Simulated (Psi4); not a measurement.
# GeH3F (fluorogermane) at wB97X-D/def2-SVP (density fitting with cc-pvqz-jkfit, sweep point 5)

What is the vertical ionisation energy of GeH3F (fluorogermane) at wB97X-D/def2-SVP (density fitting with cc-pvqz-jkfit, sweep point 5)? 

The results are computed with Psi4 1.11.

4 further runs of the same task are left out: 2 for a known fault of the program, 2 set aside as unsound or not needed.

**Experimental background.**

Vibrational spectroscopy of the gas gives all six fundamentals of this C₃ᵥ molecule, here as compiled values. The Ge–H stretches lie at 2120.6 cm⁻¹ (ν₁, a₁) and 2131.8 cm⁻¹ (ν₄, e) [1]. The GeH₃ deformations follow at 859.0 cm⁻¹ (ν₂, a₁) and 874.2 cm⁻¹ (ν₅, e), the Ge–F stretch at 689.1 cm⁻¹ (ν₃, a₁) and the GeH₃ rock at 642.5 cm⁻¹ (ν₆, e) [1]. These are observed fundamentals, so they include anharmonicity. It matters most for the Ge–H stretches, where harmonic wavenumbers lie higher by very roughly 70 cm⁻¹.

Microwave and infrared spectroscopy together give a Ge–F bond length of 1.732 Å in the gas, also a compiled value [2]. Zero-point motion generally makes a bond length derived from rotational constants slightly longer than the equilibrium one, here by perhaps a few thousandths of an ångström.

Photoelectron spectroscopy of the gas gives a compiled vertical ionisation energy of 12.3 eV for the 2e orbital [3]. The label counts valence orbitals only, since an all-electron numbering would also include e orbitals of the germanium core. The matching calculated quantity is the energy difference between cation and neutral molecule, both at the neutral geometry; an adiabatic value would also include the relaxation of the cation.

Sources

[1] a printed reference work, on vibrational frequencies of small polyatomic molecules
[2] a printed reference work, on gas-phase molecular structures, bond lengths and angles
[3] a printed reference work, on photoelectron ionization energies of small inorganic molecules

The runs below aren't set against these values.

## (1) Starting point

GeH3F: 5 atoms, total charge 0, spin state singlet. SMILES: `[F][GeH3]`. The shape is that of a PBE0-D4/def2-TZVP optimisation.

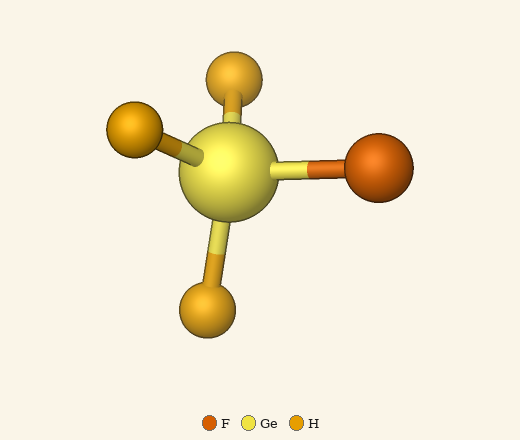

The structure, seen from a chosen angle (fluorine orange, germanium yellow, hydrogen amber).

## (2) The energy at wB97X-D/def2-SVP (density fitting with cc-pvqz-jkfit, sweep point 5)

calc.py reads:

```python
import psi4

psi4.set_memory('1600 MB')
psi4.set_num_threads(1)
psi4.set_output_file('output.dat', False)

m = psi4.geometry("""
F     -1.97759839     0.89629710     2.19623970
Ge     0.12887932    -0.07861261    -0.13757206
H      2.51522547    -0.96753978     1.24457363
H     -1.18637006    -2.22609737    -1.57074035
H      0.61434996     2.23667984    -1.81054660
units au
symmetry c1
""")

psi4.set_options({
    'basis': 'def2-SVP',
    'reference': 'rks',
    'puream': True,
    'scf_type': 'df',
    'dft_radial_points': 99,
    'dft_spherical_points': 590,
    'df_basis_scf': 'cc-pvqz-jkfit',
})

e, wfn = psi4.energy("WB97X-D", molecule=m, return_wfn=True)
print(f'WB97X-D energy: {e:.10f} Eh')
```

The run is started by

```console
$ python calc.py
```

output.dat:

```text
[...]
  Running in c1 symmetry.
[...]
  Nuclear repulsion =  126.699030089755894
[...]
  Multiplicity = 1
[...]
  Nalpha       = 22
  Nbeta        = 22
[...]
    Number of basis functions: 61
[...]
   @DF-RKS iter   1: -2177.12005645555155   -2.36098e+00   3.81320e-02 ADIIS/DIIS
[...]
   @DF-RKS iter   8: -2178.36357112934229   -6.62703e-08   7.21009e-07 DIIS
[...]
    Orbital Energies [Eh]
    ---------------------
    Doubly Occupied:
       1A   -398.986157     2A    -49.959291     3A    -44.471359
       4A    -44.470410     5A    -44.470410     6A    -24.770457
       7A     -6.364632     8A     -4.533580     9A     -4.529304
      10A     -4.529303    11A     -1.356392    12A     -1.343109
      13A     -1.343109    14A     -1.339501    15A     -1.339500
      16A     -1.204844    17A     -0.665461    18A     -0.505157
      19A     -0.498104    20A     -0.498097    21A     -0.421881
      22A     -0.421856
[...]
  @DF-RKS Final Energy: -2178.36357112934229
   => Energetics <=
    Nuclear Repulsion Energy =            126.6990300897558939
    One-Electron Energy =               -3287.9073301318048834
    Two-Electron Energy =                1050.1030752849162582
    DFT Exchange-Correlation Energy =     -67.2573492814068885
    Empirical Dispersion Energy =          -0.0009970908025713
    VV10 Nonlocal Energy =                  0.0000000000000000
    Total Energy =                      -2178.3635711293418353
[...]
 Multipole Moments:
 ------------------------------------------------------------------------------------
     Multipole            Electronic (a.u.)      Nuclear  (a.u.)        Total (a.u.)
 ------------------------------------------------------------------------------------
 L = 1.  Multiply by 2.5417464519 to convert [e a0] to [Debye]
 Dipole X            :          0.3143589            0.2320869            0.5464458
 Dipole Y            :         -0.1449193           -0.1077987           -0.2527179
 Dipole Z            :         -0.3487196           -0.2568343           -0.6055540
 Magnitude           :                                                    0.8539116
[...]
```

On the terminal:

```text
WB97X-D energy: -2178.3635711293 Eh
```

Run time: 4.8 s. Hardware: 1 thread of INTEL XEON PLATINUM 8581C at 2.30GHz (Emerald Rapids), shared host; peak memory 0.68 GiB.

## (3) The doublet cation at the same level

fgeh3.py reads:

```python
import psi4

psi4.set_memory(1600000000)
psi4.set_num_threads(1)
psi4.set_output_file('run.log', False)

m = psi4.geometry("""
1 2
F     -1.97759839     0.89629710     2.19623970
Ge     0.12887932    -0.07861261    -0.13757206
H      2.51522547    -0.96753978     1.24457363
H     -1.18637006    -2.22609737    -1.57074035
H      0.61434996     2.23667984    -1.81054660
units bohr
symmetry c1
""")

options = {'basis': 'def2-SVP', 'reference': 'uks', 'puream': True, 'scf_type': 'df', 'dft_radial_points': 99, 'dft_spherical_points': 590, 'df_basis_scf': 'cc-pvqz-jkfit', 'maxiter': 150}
psi4.set_options(options)

energy_value = psi4.energy("wb97x-d")
print(f'total energy {energy_value:.8f} hartree = {energy_value * 27.211386:.5f} eV')
```

The run is started by

```console
$ python fgeh3.py
```

run.log:

```text
[...]
  Running in c1 symmetry.
[...]
  Nuclear repulsion =  126.699030089755894
[...]
  Multiplicity = 2
[...]
  Nalpha       = 22
  Nbeta        = 21
[...]
    Number of basis functions: 61
[...]
   @DF-UKS iter   1: -2176.71192574395081   -1.95285e+00   3.80578e-02 ADIIS/DIIS
[...]
   @DF-UKS iter  18: -2177.90953319075106    1.22520e-07   2.31529e-07 DIIS
[...]
   @S^2 Observed:                7.623538536E-01
[...]
    Orbital Energies [Eh]
    ---------------------
    Alpha Occupied:
       1A   -399.285079     2A    -50.258667     3A    -44.771172
       4A    -44.770562     5A    -44.768574     6A    -25.101877
       7A     -6.663391     8A     -4.832425     9A     -4.831571
      10A     -4.824216    11A     -1.656909    12A     -1.645433
      13A     -1.638627    14A     -1.638584    15A     -1.637344
      16A     -1.521767    17A     -0.967045    18A     -0.824893
      19A     -0.811880    20A     -0.791095    21A     -0.754254
      22A     -0.694673
    Alpha Virtual:
      23A     -0.182689    24A     -0.144050    25A     -0.110891
[...]
  @DF-UKS Final Energy: -2177.90953319075106
   => Energetics <=
    Nuclear Repulsion Energy =            126.6990300897558939
    One-Electron Energy =               -3274.7491712709979765
    Two-Electron Energy =                1037.1847135826055819
    DFT Exchange-Correlation Energy =     -67.0431085013121191
    Empirical Dispersion Energy =          -0.0009970908025713
    VV10 Nonlocal Energy =                  0.0000000000000000
    Total Energy =                      -2177.9095331907510626
[...]
 Multipole Moments:
 ------------------------------------------------------------------------------------
     Multipole            Electronic (a.u.)      Nuclear  (a.u.)        Total (a.u.)
 ------------------------------------------------------------------------------------
 L = 1.  Multiply by 2.5417464519 to convert [e a0] to [Debye]
 Dipole X            :          0.5827998            0.2320869            0.8148866
 Dipole Y            :         -0.6490142           -0.1077987           -0.7568128
 Dipole Z            :         -0.4768667           -0.2568343           -0.7337010
 Magnitude           :                                                    1.3323374
[...]
```

On the terminal:

```text
total energy -2177.90953319 hartree = -59263.93698 eV
```

Wall time 11 s (1 thread of INTEL XEON PLATINUM 8581C at 2.30GHz (Emerald Rapids), shared host); peak memory 0.68 GiB.

## (4) Results

At wB97X-D/def2-SVP (density fitting with cc-pvqz-jkfit, sweep point 5):

| quantity | value |
| --- | --- |
| singlet GeH3F: total energy | -2178.36357 Eh |
| singlet GeH3F: dipole moment | 2.17 D |
| singlet GeH3F: HOMO energy | -11.48 eV |
| singlet GeH3F: LUMO energy | 1.99 eV |
| singlet GeH3F: HOMO–LUMO gap | 13.46 eV |
| singlet GeH3F: dispersion energy | -2.62 kJ/mol |
| doublet cation: total energy | -2177.90953 Eh |
| doublet cation: HOMO energy (highest over α and β) | -18.48 eV |
| doublet cation: LUMO energy (lowest over α and β) | -13.23 eV |
| doublet cation: dispersion energy | -2.62 kJ/mol |
| doublet cation: ⟨S²⟩ | 0.762 |
| vertical ionisation energy (to the doublet cation) | 12.355 eV |

**Reading.** Removing an electron at fixed nuclei costs 12.36 eV (1192 kJ/mol). −ε(HOMO) before ionisation, 11.48 eV, is 0.88 eV below this ionisation energy.
